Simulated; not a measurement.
# PH (SMILES [PH]) at 6 levels

We compute a comparison of 6 runs (U-wB97M-V/3-21G, UB2PLYP/3-21G, UPBE0/3-21G, U-revPBE/cc-pVDZ, UPBE/cc-pVDZ, UCCSDTQ/3-21G) of PH. 

The results are computed with an electronic-structure code.

57 further runs of the same task are left out: 57 set aside as unsound or not needed.

**What is known from experiment.**

The values here are for the free PH radical in the gas phase and its deuterated form PD, all taken from reference works. For the X ³Σ⁻ ground state, an equilibrium P–H bond length of 1.422 Å is tabulated [2]. Rotational analysis of the emission bands of ³¹P²H gives r₀ = 1.429 Å in the same state and 1.461 Å in the excited A ³Π state [3], so the bond lengthens by 0.032 Å on excitation. The r₀ values are effective lengths for the lowest vibrational level and include zero-point motion, which makes them longer than the equilibrium length by roughly 0.01 Å.

The rotational constants B₀, from the electronic emission spectrum, are 8.412 cm⁻¹ (X ³Σ⁻) and 8.025 cm⁻¹ (A ³Π) for ³¹P¹H, and 4.363 and 4.175 cm⁻¹ for the same two states of ³¹P²H [3]. Deuteration nearly halves B₀ because it almost doubles the reduced mass, while the drop from X to A in both isotopologues reflects the longer bond of the excited state. These constants also refer to the lowest vibrational level, and so lie slightly below the equilibrium constants.

The harmonic frequency ωₑ of the ground state is tabulated as 2380 cm⁻¹ [2], but this is an old value, and later measurements give about 2365 cm⁻¹. The electron affinity of the neutral radical is 1.03 eV [1].

Sources

[1] a printed reference work, on molecular dipole moments, polarizabilities and electron affinities
[2] a printed reference work, on ab initio calculations of small molecule properties
[3] a printed reference work, on spectroscopic constants of diatomic molecules

The runs below aren't set against these values.

### 1 Starting point

PH: 2 atoms, total charge 0, spin state triplet. As SMILES, `[PH]`. The H2–P1 distance was set to 1.749 Å, away from the relaxed value.

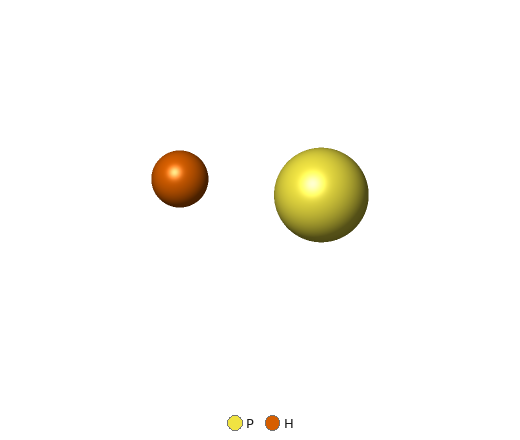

Viewed from a chosen angle; phosphorus yellow, hydrogen orange.

### 2 A single-point energy at U-wB97M-V/3-21G (run 1)

Contents of input.yaml:

```yaml
crystal:
  periodic: [false, false, false]
  atoms:
    - {symbol: P, position_ang: [0.000000, 0.000000, -0.349730]}
    - {symbol: H, position_ang: [0.000000, 0.000000, 1.399070]}
basis:
  gaussian:
    orbitals: 3-21G.json
magnetization:
  spin_polarized: true
  initial_magnetization: 2
hamiltonian:
  xc: {name: wB97M-V}
accuracy: high
```

The basis set 3-21G is read from a file made from the Basis Set Exchange's data (not shown).

The run is started by

```
$ dft run input.yaml --threads 1 --pin off --max-ram 2610MiB --events-out events.jsonl --progress --plain --runs-dir runs
```

Log:

```text
Warning: RAYON_NUM_THREADS=1 ignored (pool sized by the plan → 1); use --threads N
Functional definition: wB97M-V
  name "wB97M-V"
  parameter omega = 0.3/bohr
  parameter cx = 0.15
  parameter cx01 = 1.007
  parameter cx10 = 0.259
  parameter css00 = 0.443
  parameter css04 = -1.437
  parameter css10 = -4.535
  parameter css20 = -3.390
  parameter css43 = 4.278
  parameter cos00 = 1.000
  parameter cos10 = 1.358
  parameter cos20 = 2.924
  parameter cos21 = -8.812
  parameter cos60 = -1.390
  parameter cos61 = 9.142
  parameter b = 6.0
  parameter c = 0.01
  gx(w, u) = 1 - cx + cx01*u + cx10*w
  gss(w, u) = css00 + css04*u^4 + css10*w + css20*w^2 + css43*w^4*u^3
  gos(w, u) = cos00 + cos10*w + (cos20 + cos21*u)*w^2 + (cos60 + cos61*u)*w^6
  exchange = spin_sum(e_x_unif_sr(omega)*gx(b97_w, b97_u_x)) + cx*exact_x_sr(omega) + exact_x_lr(omega)
  correlation = spin_sum(e_c_pw_mod_same_spin*gss(b97_w, b97_u_same))
      + integral(e_c_pw_mod_opposite_spin*gos(b97_w_opposite, b97_u_opposite)) + vv10(b, c)
276 factors; integrals over basis functions are off by at most 2.3e-9 eV
109 factors; integrals over basis functions are off by at most 1.9e-9 eV
mean field evaluation 1: about -9254.2568 eV, gradient 2.1e0 eV
mean field evaluation 2: about -9254.3059 eV, gradient 6.5e-1 eV
mean field evaluation 4: about -9254.3155 eV, gradient 1.9e-1 eV
mean field evaluation 8: about -9254.3134 eV, gradient 1.5e-2 eV
mean field evaluation 16: about -9254.3134 eV, gradient 2.1e-8 eV
mean field -9254.31342770 eV, -340.0897456689 hartree, gradient 2.1e-8 eV, S^2 2.008401; 0 other end points of the search recorded, 0 dependent functions left out
reference -9254.31342976 eV, -340.0897457446 hartree; 9, 7 occupied and 6, 8 virtual orbitals, 276 factors
Total energy: -9254.31342976 eV, -340.0897457446 hartree
```

It took 6 s on 1 thread of Arm Neoverse V1, shared host; peak memory 0.26 GiB.

### 3 A single-point energy at UB2PLYP/3-21G (run 2)

Contents of molecule.yaml:

```yaml
crystal:
  periodic: [false, false, false]
  atoms:
    - {symbol: P, position_ang: [0.000000, 0.000000, -0.349730]}
    - {symbol: H, position_ang: [0.000000, 0.000000, 1.399070]}
basis:
  gaussian:
    orbitals: 3-21G.json
magnetization:
  spin_polarized: true
  initial_magnetization: 2
hamiltonian:
  xc: {name: B2PLYP}
correlation:
  frozen_orbitals: {H: 0, P: 5}
accuracy: high
```

The basis set 3-21G is read from a file made from the Basis Set Exchange's data (not shown).

The run is started by

```
$ dft run molecule.yaml --threads 1 --pin off --max-ram 2610MiB --events-out events.jsonl --progress --plain --runs-dir runs
```

Log, shortened:

```text
Warning: RAYON_NUM_THREADS=1 ignored (pool sized by the plan → 1); use --threads N
Functional definition: B2PLYP
  name "B2PLYP"
[...]
276 factors; integrals over basis functions are off by at most 2.3e-9 eV
[...]
mean field -9250.77615967 eV, -339.9597534667 hartree, gradient 5.2e-8 eV, S^2 2.018820; 0 other end points of the search recorded, 0 dependent functions left out
5 core orbitals not correlated: weight in the atoms' cores, before any rotation towards them, 1.000 or more for the frozen orbitals, at most 0.000 for the correlated occupied ones
reference -9250.77617440 eV, -339.9597540077 hartree; 4, 2 occupied and 6, 8 virtual orbitals, 276 factors
second order -1.22793348 eV of doubles, -0.00000000 eV of singles
Total energy: -9251.10771643 eV, -339.9719379529 hartree
```

Wall time 0.74 s (1 thread of Arm Neoverse V1, shared host); peak memory 0.091 GiB.

Run 3 isn't shown in full; the table further down has it.

### 4 The energy at U-revPBE/cc-pVDZ (run 4)

Contents of in.yaml:

```yaml
crystal:
  periodic: [false, false, false]
  atoms:
    - {symbol: P, position_ang: [0.000000, 0.000000, -0.349730]}
    - {symbol: H, position_ang: [0.000000, 0.000000, 1.399070]}
basis:
  gaussian:
    orbitals: cc-pVDZ
magnetization:
  spin_polarized: true
  initial_magnetization: 2
hamiltonian:
  xc: {name: revPBE}
accuracy: high
```

The run is started by

```
$ dft run in.yaml --threads 1 --pin off --max-ram 2610MiB --events-out events.jsonl --progress --plain --runs-dir runs
```

Log:

```text
Warning: RAYON_NUM_THREADS=1 ignored (pool sized by the plan → 1); use --threads N
Functional definition: revPBE
  name "revPBE"
  parameter kappa = 1.245
  parameter beta = 0.06672455060314922
  exchange = pbe_x(kappa = kappa, mu = beta*pi^2/3)
  correlation = pbe_c(beta = beta)
410 factors; integrals over basis functions are off by at most 2.8e-9 eV
mean field evaluation 1: about -9300.5752 eV, gradient 3.9e0 eV
mean field evaluation 2: about -9300.6335 eV, gradient 3.1e0 eV
mean field evaluation 4: about -9300.7377 eV, gradient 2.2e-1 eV
mean field evaluation 8: about -9300.7376 eV, gradient 3.7e-3 eV
mean field evaluation 16: about -9300.7376 eV, gradient 4.7e-8 eV
mean field -9300.73764987 eV, -341.7958043663 hartree, gradient 1.7e-8 eV, S^2 2.008752; 0 other end points of the search recorded, 0 dependent functions left out
reference -9300.73765248 eV, -341.7958044624 hartree; 9, 7 occupied and 14, 16 virtual orbitals, 410 factors
Total energy: -9300.73765248 eV, -341.7958044624 hartree
```

Wall time 0.91 s (1 thread of Arm Neoverse V1, shared host).

Run 5 isn't shown in full; the table further down has it.

### 5 A single-point energy at UCCSDTQ/3-21G (run 6)

Contents of job.yaml:

```yaml
basis:
  gaussian:
    orbitals: 3-21G.json
crystal:
  periodic: [false, false, false]
  atoms:
    - {symbol: P, position_ang: [0.000000, 0.000000, -0.349730]}
    - {symbol: H, position_ang: [0.000000, 0.000000, 1.399070]}
scf:
  omitted_lower_state_checks: [cluster_reference, increment]
magnetization:
  spin_polarized: true
  initial_magnetization: 2
accuracy: high
correlation:
  method: ccsdtq
  frozen_orbitals: {H: 0, P: 5}
```

The basis set 3-21G is read from a file made from the Basis Set Exchange's data (not shown).

The run is started by

```
$ dft run job.yaml --threads 1 --pin off --max-ram 2610MiB --events-out events.jsonl --progress --plain --runs-dir runs
```

Log, shortened:

```text
Warning: RAYON_NUM_THREADS=1 ignored (pool sized by the plan → 1); use --threads N
Functional definition: HF
  name "HF"
[...]
276 factors; integrals over basis functions are off by at most 2.3e-9 eV
[...]
mean field -9239.18636048 eV, -339.5338362023 hartree, gradient 1.2e-8 eV, S^2 2.089921; 0 other end points of the search recorded, 0 dependent functions left out
5 core orbitals not correlated: weight in the atoms' cores, before any rotation towards them, 1.000 or more for the frozen orbitals, at most 0.000 for the correlated occupied ones
reference -9239.18636048 eV, -339.5338362023 hartree; 4, 2 occupied and 6, 8 virtual orbitals, 276 factors
second order -0.86943525 eV of doubles, -0.00000000 eV of singles
cycle   1  -1.10675503 eV  change   -2.4e-1 eV  update   5.2e-2
[...]
cycle  22  -1.34079427 eV  change   9.6e-11 eV  update  2.1e-10
Total energy: -9240.52715475 eV, -339.5831094828 hartree
Checks for a lower state left out: cluster_reference, increment
```

Wall time 8.1 s (1 thread of Arm Neoverse V1, shared host); peak memory 0.14 GiB.

### 6 The series

| run | level | frozen core orbitals | energy (Eh) | ⟨S²⟩ | wall time |
| --- | --- | --- | --- | --- | --- |
| 1 | U-wB97M-V/3-21G | – | -340.089746 | 2.008 | 6 s |
| 2 | UB2PLYP/3-21G | 5 | -339.971938 | 2.019 | 0.74 s |
| 3 | UPBE0/3-21G | – | -339.987198 | 2.011 | 0.67 s |
| 4 | U-revPBE/cc-pVDZ | – | -341.795804 | 2.009 | 0.91 s |
| 5 | UPBE/cc-pVDZ | – | -341.694661 | 2.008 | 0.97 s |
| 6 | UCCSDTQ/3-21G | 5 | -339.583109 | 2.090 | 8.1 s |

### 7 What came out

| quantity | value |
| --- | --- |
| run 6: total energy | -339.58311 Eh |
| run 6: correlation energy (5 core orbitals frozen) | -49.3 mEh |
| run 6: ⟨S²⟩ of the reference determinant | 2.090 |
| run 6: T1 diagnostic | 0.032 |

**Reading.** Totals of different functionals can't be ranked against each other. All runs together took 17 s, the longest 8.1 s.
